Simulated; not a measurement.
# BO radical: geometry and frequencies at several levels

Wanted for BO radical: geometry and frequencies at several levels. Spin multiplicity 2.

Computed with an electronic-structure code (the levels named in each step, unless a step's input says otherwise).

**Experimental background.**

The values below are for the BO molecule and come from reference works; all but the g-tensor refer to the gas. For the bond length, one compilation gives 1.2049 Å in the doublet Σ ground state [4] and another gives 1.2043 Å [2]. The two differ by only 0.0006 Å. The harmonic vibrational constant ωₑ of the X ²Σ⁺ state, compiled from molecular spectroscopy, is 1885.3 ± 0.1 cm⁻¹ [1]; its counterpart is a computed harmonic frequency, not an anharmonic fundamental.

The dissociation energy D₀, counted from the ground vibrational level, is (6.68 ± 0.01) × 10⁴ cm⁻¹ in a compilation of spectroscopic data [1]. A second compilation gives a bond energy of 191.2 ± 2.3 kcal/mol [2], and the two agree within the stated uncertainties. A well depth computed from the minimum of the potential curve exceeds D₀ by the zero-point energy, roughly 940 cm⁻¹. The compiled enthalpy of formation of the gas from the elements is 25.10 kJ/mol [5], but this is an older value, and later evaluations lie near zero.

The electronic g-tensor, probably measured on molecules isolated in a solid matrix rather than in the free gas, is given as offsets from 2: (12 ± 3) × 10⁻⁴ for the perpendicular component and (15 ± 3) × 10⁻⁴ for the parallel one [3]. The two components are equal within their uncertainties, and both lie below the free-electron value.

Sources

[1] a printed reference work, on spectroscopic constants of ground-state diatomic molecules
[2] a printed reference work, on bond lengths and energies of heteronuclear diatomics
[3] a printed reference work, on relativistic calculation of molecular electronic g-tensors
[4] a printed reference work, on bond properties of heteronuclear diatomic molecules
[5] a printed reference work, on thermochemical data of aluminium and boron compounds

This is context; the session makes no direct comparison.

## (1) Starting point

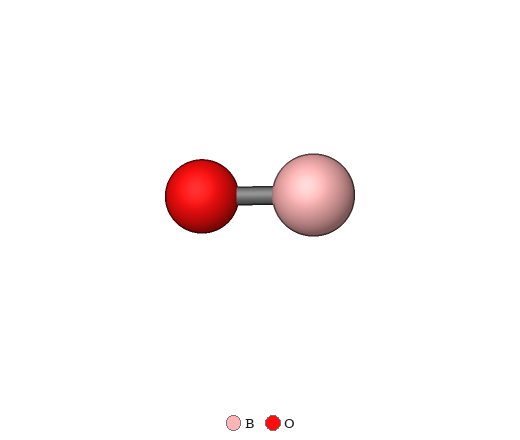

The starting structure, seen from a chosen angle (boron pink, oxygen red).

As a file:

```xyz
2

B     0.0000    0.0000    0.0000
O     0.0000    0.0000    1.1849
```

## (2) A rough first relaxation, PBE-D4/def2-SVP

This run stands in another session on the same molecule. It ended at:

```xyz
2

B     0.0000    0.0000   -0.0155
O     0.0000    0.0000    1.2004
```

## (3) Relaxation, PBE0-D4/def2-TZVPP

This run stands in another session on the same molecule. It ended at:

```xyz
2

B     0.0000    0.0000   -0.0078
O     0.0000    0.0000    1.1927
```

## (4) Frequencies, PBE0-D4/def2-TZVPP

The input, input.yaml:

```yaml
crystal:
  periodic: [false, false, false]
  atoms:
    - { symbol: B, position_ang: [0.0, 0.0, -0.00784527] }
    - { symbol: O, position_ang: [0.0, 0.0, 1.19273527] }
magnetization:
  spin_polarized: true
  initial_magnetization: 1
basis:
  gaussian: { orbitals: def2-TZVPP }
hamiltonian:
  xc: pbe0
  dispersion: d4
phonons: {}
```

Launch:

```bash
dft run input.yaml --threads 1 --pin off --max-ram 2560MiB --backend cpu --events-out ev --progress --plain --runs-dir out
```

What it wrote, shortened:

```text
Warning: RAYON_NUM_THREADS=1 ignored (pool sized by the plan → 1); use --threads N
[...]
Functional definition: PBE0
[...]
320 factors; their error is unknown
[...]
mean field -2719.71274683 eV, -99.9475999586 hartree, gradient 1.3e-5 eV, S^2 0.762171; 0 other end points of the search recorded, 0 dependent functions left out
[...]
reference -2719.71277062 eV, -99.9476008329 hartree; 7, 6 occupied and 55, 56 virtual orbitals, 320 factors
[...]
320 factors; their error is unknown
mean field -2719.71274683 eV, -99.9475999586 hartree, gradient 1.2e-6 eV, S^2 0.762171; 0 other end points of the search recorded, 0 dependent functions left out
[...]
reference -2719.71277062 eV, -99.9476008329 hartree; 7, 6 occupied and 55, 56 virtual orbitals, 320 factors
[...]
320 factors; their error is unknown
mean field -2719.71274683 eV, -99.9475999586 hartree, gradient 1.2e-6 eV, S^2 0.762171; 0 other end points of the search recorded, 0 dependent functions left out
[...]
reference -2719.71277062 eV, -99.9476008329 hartree; 7, 6 occupied and 55, 56 virtual orbitals, 320 factors
[...]
320 factors; their error is unknown
[...]
mean field -2719.71274683 eV, -99.9475999586 hartree, gradient 1.2e-6 eV, S^2 0.762171; 0 other end points of the search recorded, 0 dependent functions left out
[...]
reference -2719.71277062 eV, -99.9476008329 hartree; 7, 6 occupied and 55, 56 virtual orbitals, 320 factors
[...]
320 factors; their error is unknown
[...]
reference -2719.71277062 eV, -99.9476008329 hartree; 7, 6 occupied and 55, 56 virtual orbitals, 320 factors
[...]
320 factors; their error is unknown
mean field -2719.71274683 eV, -99.9475999586 hartree, gradient 1.2e-6 eV, S^2 0.762171; 0 other end points of the search recorded, 0 dependent functions left out
[...]
reference -2719.71277062 eV, -99.9476008329 hartree; 7, 6 occupied and 55, 56 virtual orbitals, 320 factors
[...]
320 factors; their error is unknown
mean field -2719.71274683 eV, -99.9475999586 hartree, gradient 1.2e-6 eV, S^2 0.762171; 0 other end points of the search recorded, 0 dependent functions left out
[...]
reference -2719.71277062 eV, -99.9476008329 hartree; 7, 6 occupied and 55, 56 virtual orbitals, 320 factors
[...]
320 factors; their error is unknown
[...]
mean field -2719.71246818 eV, -99.9475897182 hartree, gradient 2.9e-6 eV, S^2 0.762257; 0 other end points of the search recorded, 0 dependent functions left out
[...]
reference -2719.71249196 eV, -99.9475905923 hartree; 7, 6 occupied and 55, 56 virtual orbitals, 320 factors
[...]
320 factors; their error is unknown
mean field -2719.71246488 eV, -99.9475895972 hartree, gradient 2.9e-6 eV, S^2 0.762085; 0 other end points of the search recorded, 0 dependent functions left out
[...]
reference -2719.71248868 eV, -99.9475904717 hartree; 7, 6 occupied and 55, 56 virtual orbitals, 320 factors
Total energy: -2719.72353058 eV, -99.9479962541 hartree
Atom 0 at     0.000000     0.000000    -0.007845 Å, force    -0.000000    -0.000000     0.000030 eV/Å
Atom 1 at     0.000000     0.000000     1.192735 Å, force     0.000000     0.000000    -0.000030 eV/Å
Dipole moment:    -0.000000    -0.000000    -0.492325 e Å
Vibrations: 1944.48 cm⁻¹, zero-point energy 0.120543 eV
```

It took 13 s on 1 thread of Intel Xeon at 2.50GHz (Skylake/Cascade Lake), shared host; peak memory 0.11 GiB.

Harmonic frequencies (cm⁻¹; negative: imaginary): 1944.

## (5) Relaxation, PBE-D4/def2-TZVPP

input.yaml: that of step 4 with these lines changed.

```diff
@@ -11,4 +11,6 @@
 hamiltonian:
-  xc: pbe0
+  xc: pbe
   dispersion: d4
-phonons: {}
+relax:
+  f_tol: 0.002
+  max_steps: 150
```

Launch:

```bash
dft run input.yaml --threads 1 --pin off --max-ram 2560MiB --backend cpu --events-out ev --progress --plain --runs-dir out
```

What it wrote, shortened:

```text
Warning: RAYON_NUM_THREADS=1 ignored (pool sized by the plan → 1); use --threads N
[...]
Functional definition: PBE
[...]
320 factors; their error is unknown
[...]
mean field -2719.76262891 eV, -99.9494330912 hartree, gradient 5.9e-5 eV, S^2 0.759490; 0 other end points of the search recorded, 0 dependent functions left out
[...]
reference -2719.76266078 eV, -99.9494342622 hartree; 7, 6 occupied and 55, 56 virtual orbitals, 320 factors
relax step   1: F+E_penalty+E_count = -2719.77585296 eV  Δ(F+E_penalty+E_count) = +0.000e0 eV  max|allowed force component| = 1.190e0 eV/Å  Δτ_max = 0.0000 Å  (27 SCF iters, accepted)
[...]
relax step   3: F+E_penalty+E_count = -2719.78403505 eV  Δ(F+E_penalty+E_count) = -2.554e-4 eV  max|allowed force component| = 6.213e-3 eV/Å  Δτ_max = 0.0012 Å  (28 SCF iters, accepted)
[...]
relax step   4: F+E_penalty+E_count = -2719.78403527 eV  Δ(F+E_penalty+E_count) = -2.220e-7 eV  max|allowed force component| = 1.549e-3 eV/Å  Δτ_max = 0.0000 Å  (18 SCF iters, accepted)
320 factors; their error is unknown
mean field -2719.77081300 eV, -99.9497338510 hartree, gradient 1.8e-5 eV, S^2 0.759791; 1 other end points of the search recorded, 0 dependent functions left out
[...]
reference -2719.77084483 eV, -99.9497350207 hartree; 7, 6 occupied and 55, 56 virtual orbitals, 320 factors
Total energy: -2719.78406710 eV, -99.9502209301 hartree
Atom 0 at    -0.000000    -0.000000    -0.014832 Å, force     0.000000    -0.000000     0.001549 eV/Å
Atom 1 at     0.000000     0.000000     1.199722 Å, force    -0.000000     0.000000    -0.001549 eV/Å
Dipole moment:    -0.000000    -0.000000    -0.449613 e Å
```

Wall time 7.1 s (1 thread of Intel Xeon at 2.50GHz (Skylake/Cascade Lake), shared host); peak memory 0.11 GiB.

Step by step:

```csv
step,E - E(step 1) (eV),largest force component (eV/Å)
1,0.0000,1.1905
2,-0.0079,0.2053
3,-0.0082,0.0062
4,-0.0082,0.0015
```

Step 1 is the start.

Before: Bond lengths: B1–O2 1.201 Å.

After: Bond lengths: B1–O2 1.215 Å.

## (6) Frequencies, PBE-D4/def2-TZVPP

The input, input.yaml:

```yaml
crystal:
  periodic: [false, false, false]
  atoms:
    - { symbol: B, position_ang: [0.0, 0.0, -0.01483212] }
    - { symbol: O, position_ang: [0.0, 0.0, 1.19972212] }
magnetization:
  spin_polarized: true
  initial_magnetization: 1
basis:
  gaussian: { orbitals: def2-TZVPP }
hamiltonian:
  xc: pbe
  dispersion: d4
phonons: {}
```

Launch:

```bash
dft run input.yaml --threads 1 --pin off --max-ram 2560MiB --backend cpu --events-out ev --progress --plain --runs-dir out
```

What it wrote, shortened:

```text
Warning: RAYON_NUM_THREADS=1 ignored (pool sized by the plan → 1); use --threads N
[...]
[... 1 set-up line as earlier in the session ...]
[...]
320 factors; their error is unknown
[...]
mean field -2719.77081300 eV, -99.9497338510 hartree, gradient 6.1e-5 eV, S^2 0.759790; 0 other end points of the search recorded, 0 dependent functions left out
[...]
reference -2719.77084483 eV, -99.9497350207 hartree; 7, 6 occupied and 55, 56 virtual orbitals, 320 factors
[...]
320 factors; their error is unknown
[...]
mean field -2719.77081300 eV, -99.9497338509 hartree, gradient 5.8e-7 eV, S^2 0.759791; 0 other end points of the search recorded, 0 dependent functions left out
[...]
reference -2719.77084483 eV, -99.9497350205 hartree; 7, 6 occupied and 55, 56 virtual orbitals, 320 factors
[...]
320 factors; their error is unknown
[...]
reference -2719.77084483 eV, -99.9497350205 hartree; 7, 6 occupied and 55, 56 virtual orbitals, 320 factors
[...]
320 factors; their error is unknown
mean field -2719.77055603 eV, -99.9497244074 hartree, gradient 1.5e-6 eV, S^2 0.759845; 0 other end points of the search recorded, 0 dependent functions left out
[...]
reference -2719.77058785 eV, -99.9497255768 hartree; 7, 6 occupied and 55, 56 virtual orbitals, 320 factors
[...]
320 factors; their error is unknown
[...]
mean field -2719.77056040 eV, -99.9497245678 hartree, gradient 1.4e-6 eV, S^2 0.759737; 0 other end points of the search recorded, 0 dependent functions left out
[...]
reference -2719.77059223 eV, -99.9497257377 hartree; 7, 6 occupied and 55, 56 virtual orbitals, 320 factors
Total energy: -2719.78406710 eV, -99.9502209301 hartree
Atom 0 at     0.000000     0.000000    -0.014832 Å, force     0.000000    -0.000000     0.001544 eV/Å
Atom 1 at     0.000000     0.000000     1.199722 Å, force    -0.000000     0.000000    -0.001544 eV/Å
Dipole moment:    -0.000000     0.000000    -0.449613 e Å
Vibrations: 1853.88 cm⁻¹, zero-point energy 0.114926 eV
```

It took 13 s on 1 thread of Intel Xeon at 2.50GHz (Skylake/Cascade Lake), shared host; peak memory 0.1 GiB.

Harmonic frequencies (cm⁻¹; negative: imaginary): 1854.

## (7) Relaxation, r2SCAN-D4/def2-TZVPP

The input, input.yaml:

```yaml
crystal:
  periodic: [false, false, false]
  atoms:
    - { symbol: B, position_ang: [0.0, 0.0, -0.00784527] }
    - { symbol: O, position_ang: [0.0, 0.0, 1.19273527] }
magnetization:
  spin_polarized: true
  initial_magnetization: 1
basis:
  gaussian: { orbitals: def2-TZVPP }
hamiltonian:
  xc: r2scan
  dispersion: d4
relax:
  f_tol: 0.002
  max_steps: 150
```

Launch:

```bash
dft run input.yaml --threads 1 --pin off --max-ram 2560MiB --backend cpu --events-out ev --progress --plain --runs-dir out
```

What it wrote, shortened:

```text
Warning: RAYON_NUM_THREADS=1 ignored (pool sized by the plan → 1); use --threads N
[...]
Functional definition: r2SCAN
[...]
320 factors; their error is unknown
[...]
mean field -2721.56146425 eV, -100.0155390705 hartree, gradient 4.7e-5 eV, S^2 0.766414; 0 other end points of the search recorded, 0 dependent functions left out
[...]
reference -2721.56147662 eV, -100.0155395251 hartree; 7, 6 occupied and 55, 56 virtual orbitals, 320 factors
relax step   1: F+E_penalty+E_count = -2721.56429075 eV  Δ(F+E_penalty+E_count) = +0.000e0 eV  max|allowed force component| = 4.775e-1 eV/Å  Δτ_max = 0.0000 Å  (29 SCF iters, accepted)
[...]
relax step   2: F+E_penalty+E_count = -2721.56555216 eV  Δ(F+E_penalty+E_count) = -1.261e-3 eV  max|allowed force component| = 7.335e-2 eV/Å  Δτ_max = 0.0023 Å  (31 SCF iters, accepted)
[...]
relax step   3: F+E_penalty+E_count = -2721.56558324 eV  Δ(F+E_penalty+E_count) = -3.108e-5 eV  max|allowed force component| = 8.346e-4 eV/Å  Δτ_max = 0.0004 Å  (26 SCF iters, accepted)
320 factors; their error is unknown
mean field -2721.56275683 eV, -100.0155865722 hartree, gradient 9.9e-6 eV, S^2 0.766635; 1 other end points of the search recorded, 0 dependent functions left out
[...]
reference -2721.56276920 eV, -100.0155870265 hartree; 7, 6 occupied and 55, 56 virtual orbitals, 320 factors
Total energy: -2721.56559560 eV, -100.0156908950 hartree
Atom 0 at     0.000000     0.000000    -0.010563 Å, force     0.000000     0.000000    -0.000835 eV/Å
Atom 1 at    -0.000000    -0.000000     1.195453 Å, force    -0.000000    -0.000000     0.000835 eV/Å
Dipole moment:    -0.000000    -0.000000    -0.482396 e Å
```

Wall time 9.2 s (1 thread of Intel Xeon at 2.50GHz (Skylake/Cascade Lake), shared host); peak memory 0.12 GiB.

Step by step:

```
step  E - E(step 1) (eV)  largest force component (eV/Å)
   1              0.0000                          0.4775
   2             -0.0013                          0.0733
   3             -0.0013                          0.0008
```

Step 1 is the start.

Before: Bond lengths: B1–O2 1.201 Å.

After: Bond lengths: B1–O2 1.206 Å.

(Part 1 of 2 ends here.)
